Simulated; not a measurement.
**GeH3F (GeFH3) at 6 levels**

We compute a comparison of 6 runs (BLYP/STO-3G, UB3LYP/STO-3G, UPBE0/STO-3G, RPA@PBE/STO-3G, CCSDTQ/STO-3G, CCSD/STO-3G) of GeH3F (GeFH3). 

Program for the calculation: unnamed code.

57 further runs of the same task are left out: 8 that didn't finish, 49 set aside as unsound or not needed.

**What is known from experiment.**

Vibrational spectroscopy of the gas gives all six fundamentals of this C₃ᵥ molecule, here as compiled values. The Ge–H stretches lie at 2120.6 cm⁻¹ (ν₁, a₁) and 2131.8 cm⁻¹ (ν₄, e) [1]. The GeH₃ deformations follow at 859.0 cm⁻¹ (ν₂, a₁) and 874.2 cm⁻¹ (ν₅, e), the Ge–F stretch at 689.1 cm⁻¹ (ν₃, a₁) and the GeH₃ rock at 642.5 cm⁻¹ (ν₆, e) [1]. These are observed fundamentals, so they include anharmonicity. It matters most for the Ge–H stretches, where harmonic wavenumbers lie higher by very roughly 70 cm⁻¹.

Microwave and infrared spectroscopy together give a Ge–F bond length of 1.732 Å in the gas, also a compiled value [2]. Zero-point motion generally makes a bond length derived from rotational constants slightly longer than the equilibrium one, here by perhaps a few thousandths of an ångström.

Photoelectron spectroscopy of the gas gives a compiled vertical ionisation energy of 12.3 eV for the 2e orbital [3]. The label counts valence orbitals only, since an all-electron numbering would also include e orbitals of the germanium core. The matching calculated quantity is the energy difference between cation and neutral molecule, both at the neutral geometry; an adiabatic value would also include the relaxation of the cation.

Sources

[1] a printed reference work, on vibrational frequencies of small polyatomic molecules
[2] a printed reference work, on gas-phase molecular structures, bond lengths and angles
[3] a printed reference work, on photoelectron ionization energies of small inorganic molecules

The runs below aren't set against these values.

### 1 The structure to begin with

The species is GeH3F (5 atoms), meant as a singlet with charge 0. SMILES: `[H][Ge]([H])([H])[F]`. The H4–Ge1 distance was set to 3.731 Å, away from the relaxed value. At this shape a bond of the SMILES string is far longer than usual.

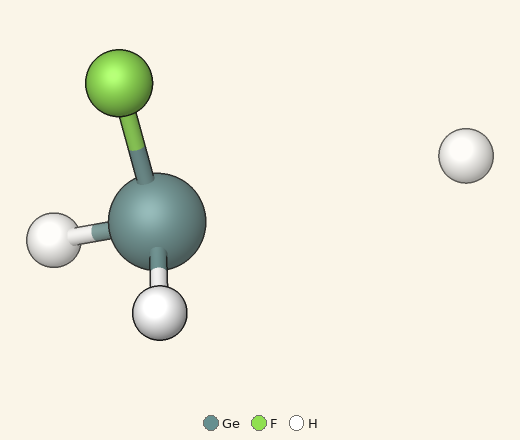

The structure, seen from a chosen angle (germanium teal, fluorine green, hydrogen white).

### 2 A single-point energy at BLYP/STO-3G (run 1)

Input file run.yaml:

```yaml
basis:
  gaussian:
    orbitals: STO-3G
crystal:
  periodic: [false, false, false]
  atoms:
    - {symbol: Ge, position_ang: [1.094578, -1.889307, 0.348929]}
    - {symbol: F, position_ang: [1.106098, -1.908237, 2.083589]}
    - {symbol: H, position_ang: [2.544408, -1.878287, -0.005941]}
    - {symbol: H, position_ang: [-0.731820, 1.260740, -0.465520]}
    - {symbol: H, position_ang: [0.370088, -3.145017, -0.006381]}
magnetization:
  spin_polarized: false
hamiltonian:
  xc: {name: BLYP}
accuracy: high
```

Started as:

```sh
$ dft run run.yaml --threads 1 --pin off --max-ram 2610MiB --events-out events.jsonl --progress --plain --runs-dir runs
```

The program printed:

```text
Warning: RAYON_NUM_THREADS=1 ignored (pool sized by the plan → 1); use --threads N
Functional definition: BLYP
  name "BLYP"
  parameter beta = 0.0042
  parameter a = 0.04918
  parameter b = 0.132
  parameter c = 0.2533
  parameter d = 0.349
  exchange = b88_x(beta = beta)
  correlation = lyp_c(a = a, b = b, c = c, d = d)
374 factors; integrals over basis functions are off by at most 1.4e-8 eV
mean field evaluation 1: about -58432.9741 eV, gradient 2.5e2 eV
mean field evaluation 2: about -58426.5349 eV, gradient 2.3e2 eV
mean field evaluation 4: about -58452.2966 eV, gradient 2.0e2 eV
mean field evaluation 8: about -58560.1538 eV, gradient 6.9e1 eV
mean field evaluation 16: about -58582.9734 eV, gradient 1.3e0 eV
mean field -58582.98774181 eV, -2152.8850905364 hartree, gradient 2.9e-8 eV, S^2 0.000000; 0 other end points of the search recorded, 0 dependent functions left out
reference -58582.98778015 eV, -2152.8850919450 hartree; 22, 22 occupied and 4, 4 virtual orbitals, 374 factors
Total energy: -58582.98778015 eV, -2152.8850919450 hartree
```

It took 1.6 s on 1 thread of Arm Neoverse V1, shared host; peak memory 0.094 GiB.

### 3 A single-point energy at UB3LYP/STO-3G (run 2)

Input file in.yaml:

```yaml
crystal:
  periodic: [false, false, false]
  atoms:
    - {symbol: Ge, position_ang: [1.094578, -1.889307, 0.348929]}
    - {symbol: F, position_ang: [1.106098, -1.908237, 2.083589]}
    - {symbol: H, position_ang: [2.544408, -1.878287, -0.005941]}
    - {symbol: H, position_ang: [-0.731820, 1.260740, -0.465520]}
    - {symbol: H, position_ang: [0.370088, -3.145017, -0.006381]}
basis:
  gaussian:
    orbitals: STO-3G
magnetization:
  spin_polarized: true
hamiltonian:
  xc: {name: B3LYP}
accuracy: high
```

Started as:

```sh
$ dft run in.yaml --threads 1 --pin off --max-ram 2610MiB --events-out events.jsonl --progress --plain --runs-dir runs
```

The program printed:

```text
Warning: RAYON_NUM_THREADS=1 ignored (pool sized by the plan → 1); use --threads N
Functional definition: B3LYP
  name "B3LYP"
  parameter a0 = 0.2
  parameter ax = 0.72
  parameter ac = 0.81
  exchange = (1 - a0 - ax)*slater_x + ax*b88_x + a0*exact_x
  correlation = (1 - ac)*vwn_rpa_c + ac*lyp_c
374 factors; integrals over basis functions are off by at most 1.4e-8 eV
mean field evaluation 1: about -58514.7095 eV, gradient 7.7e1 eV
mean field evaluation 2: about -58547.6132 eV, gradient 5.8e1 eV
mean field evaluation 4: about -58574.1949 eV, gradient 2.4e1 eV
mean field evaluation 8: about -58577.7176 eV, gradient 2.3e1 eV
mean field evaluation 16: about -58587.1857 eV, gradient 7.7e-1 eV
mean field evaluation 32: about -58587.2084 eV, gradient 4.7e-2 eV
mean field -58587.20845074 eV, -2153.0401987286 hartree, gradient 1.8e-8 eV, S^2 0.991200; 2 other end points of the search recorded, 0 dependent functions left out
reference -58587.20847900 eV, -2153.0401997670 hartree; 22, 22 occupied and 4, 4 virtual orbitals, 374 factors
Total energy: -58587.20847900 eV, -2153.0401997670 hartree
```

It took 4.5 s on 1 thread of Arm Neoverse V1, shared host; peak memory 0.13 GiB.

Runs 3 to 5 aren't shown in full; the table further down has their settings and results.

### 4 A single-point energy at CCSD/STO-3G (run 6)

Input file job.yaml:

```yaml
crystal:
  periodic: [false, false, false]
  atoms:
    - {symbol: Ge, position_ang: [1.094578, -1.889307, 0.348929]}
    - {symbol: F, position_ang: [1.106098, -1.908237, 2.083589]}
    - {symbol: H, position_ang: [2.544408, -1.878287, -0.005941]}
    - {symbol: H, position_ang: [-0.731820, 1.260740, -0.465520]}
    - {symbol: H, position_ang: [0.370088, -3.145017, -0.006381]}
basis:
  gaussian: {orbitals: STO-3G}
correlation: {method: ccsd, frozen_orbitals: {F: 1, Ge: 9, H: 0}}
accuracy: high
scf: {omitted_lower_state_checks: [cluster_reference, increment]}
```

Started as:

```sh
$ dft run job.yaml --threads 1 --pin off --max-ram 2610MiB --events-out events.jsonl --progress --plain --runs-dir runs
```

The program printed:

```text
Warning: RAYON_NUM_THREADS=1 ignored (pool sized by the plan → 1); use --threads N
[... 12 lines left out ...]
10 core orbitals not correlated: weight in the atoms' cores, before any rotation towards them, 1.000 or more for the frozen orbitals, at most 0.000 for the correlated occupied ones
[... 31 lines left out ...]
WARN: these amplitudes may be one of several solutions (largest doubles amplitude 0.87, level shift 12.62 eV)
Total energy: -58543.51429721 eV, -2151.4344682031 hartree
Checks for a lower state left out: cluster_reference, increment
```

It took 0.34 s on 1 thread of Arm Neoverse V1, shared host.

### 5 Overview of the runs

| run | level | frozen core orbitals | energy (Eh) | wall time |
| --- | --- | --- | --- | --- |
| 1 | BLYP/STO-3G | – | -2152.885092 | 1.6 s |
| 2 | UB3LYP/STO-3G | – | -2153.040200 | 4.5 s |
| 3 | UPBE0/STO-3G | – | -2152.759965 | 4.8 s |
| 4 | RPA@PBE/STO-3G | 10 | -2151.442343 | 4.5 s |
| 5 | CCSDTQ/STO-3G | 10 | -2151.447131 | 26 s |
| 6 | CCSD/STO-3G | 10 | -2151.434468 | 0.34 s |

### 6 Outcome

| quantity | value |
| --- | --- |
| run 6: total energy | -2151.43447 Eh |
| run 6: correlation energy (10 core orbitals frozen) | -252.4 mEh |
| run 6: T1 diagnostic | 0.019 |

In words: Totals of different functionals can't be ranked against each other. In runs 4, 5, 6 the log says that unrestricted orbitals would lower the reference, so the values rest on an unstable closed-shell determinant (other closed-shell runs at this shape may share the fault). In runs 1, 2, 3, 4, 5, 6 the basis is minimal, so the values are rough. In runs 1, 4, 6 a closed-shell determinant meets a far-stretched bond, which it describes badly. Spin contamination of the reference: run 3 ⟨S²⟩ = 1.00, run 2 ⟨S²⟩ = 0.99. Where it is this large, the reference is a mixture of spin states, and values that rest on it are in doubt. All runs together took 42 s, the longest 26 s.
